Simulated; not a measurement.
**GeH4 (germane) at rPW86-PBE-rVV10/6-31G**

What is the vertical ionisation energy of GeH4 (germane) at rPW86-PBE-rVV10/6-31G? 

Program for the calculation: unnamed code.

6 further runs of the same task are left out: 1 for a known fault of the program, 1 that didn't finish, 4 set aside as unsound or not needed.

**What is known from experiment.**

All the values below are taken from reference works and serve as general checks on a calculation rather than fine tests.

The Ge-H bond length of the tetrahedral molecule is given as 1.5251 Å, from infrared and Raman spectroscopy [2], and as 1.527 Å [1]. The two differ by about 0.002 Å, so either can serve as the reference for a computed geometry.

The fundamentals from vibrational spectroscopy are ν1 (a1) at 2106 cm⁻¹, ν2 (e) at 930.9 cm⁻¹, ν3 (t2) at 2113.6 cm⁻¹ and ν4 (t2) at 819.3 cm⁻¹ [3]. The antisymmetric stretch is also listed at 2114 cm⁻¹ [1]. In these older values the two stretches lie about 8 cm⁻¹ apart; later high-resolution work puts them closer still, within roughly 1 cm⁻¹, so their order is a poor test of a harmonic calculation. Against a static calculation, zero-point motion lengthens the bond by roughly 0.01 Å, and anharmonicity lowers the stretching fundamentals by roughly 80 cm⁻¹ from their harmonic values.

Soft X-ray absorption shows Ge 3p excitation lines at 124.7 and 129.7 eV [4]. These compare with energies of core-excited states, not with ground-state orbital energies.

The ⁷³Ge NMR shift is −283.7 ppm relative to Me4Ge [5], probably measured in the liquid or in solution rather than in the gas, so it is only a rough guide for the free molecule; a computed counterpart needs the shielding of both molecules at the same level of theory.

Two energies call for caution. The proton affinity, for formation of GeH5⁺, is 166.2 kcal/mol from work of 1980 [6]; it is tied to the scale of its time, and the later scale is higher. The first ionisation potential is listed as 11.33 eV [6], an old onset value well above the adiabatic threshold of about 10.5 eV from later photoionisation work, and it is not a sound reference for an adiabatic calculation.

Sources

[1] a printed reference work, on XH stretching frequencies of simple hydrides
[2] a printed reference work, on gas-phase molecular structures, bond lengths and angles
[3] a printed reference work, on vibrational frequencies of small polyatomic molecules
[4] a printed reference work, on synchrotron absorption and photoionization spectroscopy of molecules
[5] a printed reference work, on NMR chemical shifts of germanium, tin and lead
[6] a printed reference work, on gas-phase ion energetics and ionization potentials

The runs below aren't set against these values.

## 1. Starting point

The species is GeH4 (5 atoms), meant as a singlet with charge 0. SMILES: `[GeH4]`. The coordinates come from a PBE0-D4/def2-TZVP relaxation.

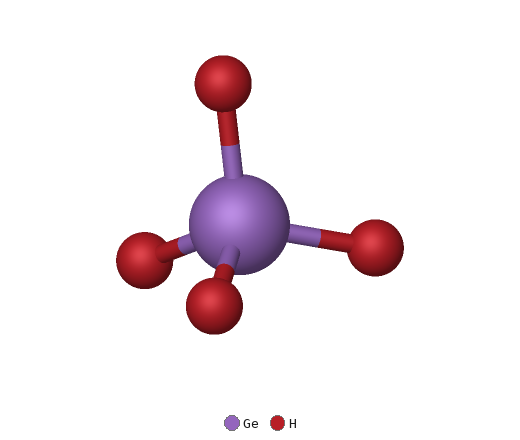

Viewed from a chosen angle; germanium purple, hydrogen red.

## 2. Energy and forces at rPW86-PBE-rVV10/6-31G

run.yaml

```yaml
basis:
  gaussian:
    orbitals: 6-31G
crystal:
  periodic: [false, false, false]
  atoms:
    - symbol: Ge
      position_ang: [0.000100, 0.000100, -0.000000]
    - symbol: H
      position_ang: [1.148100, -0.756300, 0.680600]
    - symbol: H
      position_ang: [-1.238800, -0.030000, 0.904200]
    - symbol: H
      position_ang: [-0.329200, -0.669100, -1.340600]
    - symbol: H
      position_ang: [0.419800, 1.455400, -0.244100]
hamiltonian:
  xc: {name: rPW86-PBE}
  dispersion: rvv10
output:
  forces: true
  orbitals: {seedname: orbitals}
```

Run with:

```sh
dft run run.yaml --threads 1 --pin off --max-ram 2610MiB --events-out events.jsonl --progress --plain --runs-dir runs
```

Output:

```text
Warning: RAYON_NUM_THREADS=1 ignored (pool sized by the plan → 1); use --threads N
Functional definition: rPW86-PBE+rVV10
  name "rPW86-PBE+rVV10"
  exchange = rpw86_x
  correlation = pbe_c + rvv10(6.3, 0.0093)
378 factors; integrals over basis functions are off by at most 4.6e-4 eV
mean field evaluation 1: about -56591.0517 eV, gradient 1.8e1 eV
mean field evaluation 2: about -56591.4006 eV, gradient 1.5e1 eV
mean field evaluation 4: about -56591.5724 eV, gradient 1.6e-1 eV
mean field evaluation 8: about -56591.5632 eV, gradient 5.9e-4 eV
mean field -56591.56316962 eV, -2079.7015873443 hartree, gradient 5.8e-5 eV, S^2 0.000000; 0 other end points of the search recorded, 0 dependent functions left out
the calculation of the forces begins
reference -56591.56325859 eV, -2079.7015906140 hartree; 18, 18 occupied and 19, 19 virtual orbitals, 378 factors
Total energy: -56591.56325859 eV, -2079.7015906140 hartree
Atom 0 at     0.000100     0.000100    -0.000000 Å, force    -0.000905     0.000467    -0.000669 eV/Å
Atom 1 at     1.148100    -0.756300     0.680600 Å, force     0.166133    -0.108618     0.098109 eV/Å
Atom 2 at    -1.238800    -0.030000     0.904200 Å, force    -0.178557    -0.004001     0.130380 eV/Å
Atom 3 at    -0.329200    -0.669100    -1.340600 Å, force    -0.047031    -0.095721    -0.192855 eV/Å
Atom 4 at     0.419800     1.455400    -0.244100 Å, force     0.060361     0.207873    -0.034965 eV/Å
Dipole moment:     0.000087     0.000054    -0.000005 e Å
```

Wall time 2.7 s (1 thread of Arm Neoverse V1, shared host).

## 3. The doublet cation at the same level

Edit run.yaml of step 2 so:

```diff
@@ -1,4 +1 @@
-basis:
-  gaussian:
-    orbitals: 6-31G
 crystal:
@@ -16,2 +13,9 @@
       position_ang: [0.419800, 1.455400, -0.244100]
+basis:
+  gaussian:
+    orbitals: 6-31G
+total_charge: 1
+magnetization:
+  spin_polarized: true
+  initial_magnetization: 1
 hamiltonian:
```

Run with:

```sh
dft run run.yaml --threads 1 --pin off --max-ram 2610MiB --events-out events.jsonl --progress --plain --runs-dir runs
```

Output:

```text
Warning: RAYON_NUM_THREADS=1 ignored (pool sized by the plan → 1); use --threads N
[... 4 set-up lines as earlier in the session ...]
378 factors; integrals over basis functions are off by at most 4.6e-4 eV
mean field evaluation 1: about -56578.6381 eV, gradient 1.0e1 eV
mean field evaluation 2: about -56577.3434 eV, gradient 1.5e1 eV
mean field evaluation 4: about -56578.7452 eV, gradient 7.8e0 eV
mean field evaluation 8: about -56578.9657 eV, gradient 5.9e0 eV
mean field evaluation 16: about -56579.5245 eV, gradient 2.1e-5 eV
mean field evaluation 32: about -56579.5243 eV, gradient 1.0e-5 eV
mean field -56579.52447213 eV, -2079.2591733716 hartree, gradient 2.1e-5 eV, S^2 0.753339; 4 other end points of the search recorded, 0 dependent functions left out
the calculation of the forces begins
reference -56579.52454904 eV, -2079.2591761980 hartree; 18, 17 occupied and 19, 20 virtual orbitals, 378 factors
Total energy: -56579.52454904 eV, -2079.2591761980 hartree
Atom 0 at     0.000100     0.000100    -0.000000 Å, force    -0.000275     0.001752    -0.002235 eV/Å
Atom 1 at     1.148100    -0.756300     0.680600 Å, force     0.150840    -1.276815     0.424765 eV/Å
Atom 2 at    -1.238800    -0.030000     0.904200 Å, force    -0.246773     0.443737     1.255811 eV/Å
Atom 3 at    -0.329200    -0.669100    -1.340600 Å, force     0.717917    -0.233317    -1.123424 eV/Å
Atom 4 at     0.419800     1.455400    -0.244100 Å, force    -0.621708     1.064642    -0.554917 eV/Å
Dipole moment:     0.000036    -0.000026     0.000099 e Å
```

Wall time 12 s (1 thread of Arm Neoverse V1, shared host).

## 4. What came out

Level: rPW86-PBE-rVV10/6-31G.

| quantity | value |
| --- | --- |
| singlet GeH4: total energy | -2079.70159 Eh |
| singlet GeH4: dipole moment | 0.00 D |
| singlet GeH4: HOMO energy | -8.40 eV |
| singlet GeH4: LUMO energy | 1.02 eV |
| singlet GeH4: HOMO–LUMO gap | 9.42 eV |
| singlet GeH4: largest force on an atom | 0.221 eV/Å |
| doublet cation: total energy | -2079.25918 Eh |
| doublet cation: HOMO energy (highest over α and β) | -15.74 eV |
| doublet cation: LUMO energy (lowest over α and β) | -15.72 eV |
| doublet cation: ⟨S²⟩ | 0.753 |
| doublet cation: largest force on an atom | 1.355 eV/Å |
| vertical ionisation energy (to the doublet cation) | 12.039 eV |

**Reading.** The vertical ionisation energy comes to 12.04 eV (1162 kJ/mol). −ε(HOMO) before ionisation, 8.40 eV, is 3.64 eV below this ionisation energy. Mulliken charges (singlet GeH4) run from -0.04 on H5 to +0.16 on Ge1. Mulliken charges (doublet cation) run from +0.12 on H4 to +0.50 on Ge1.
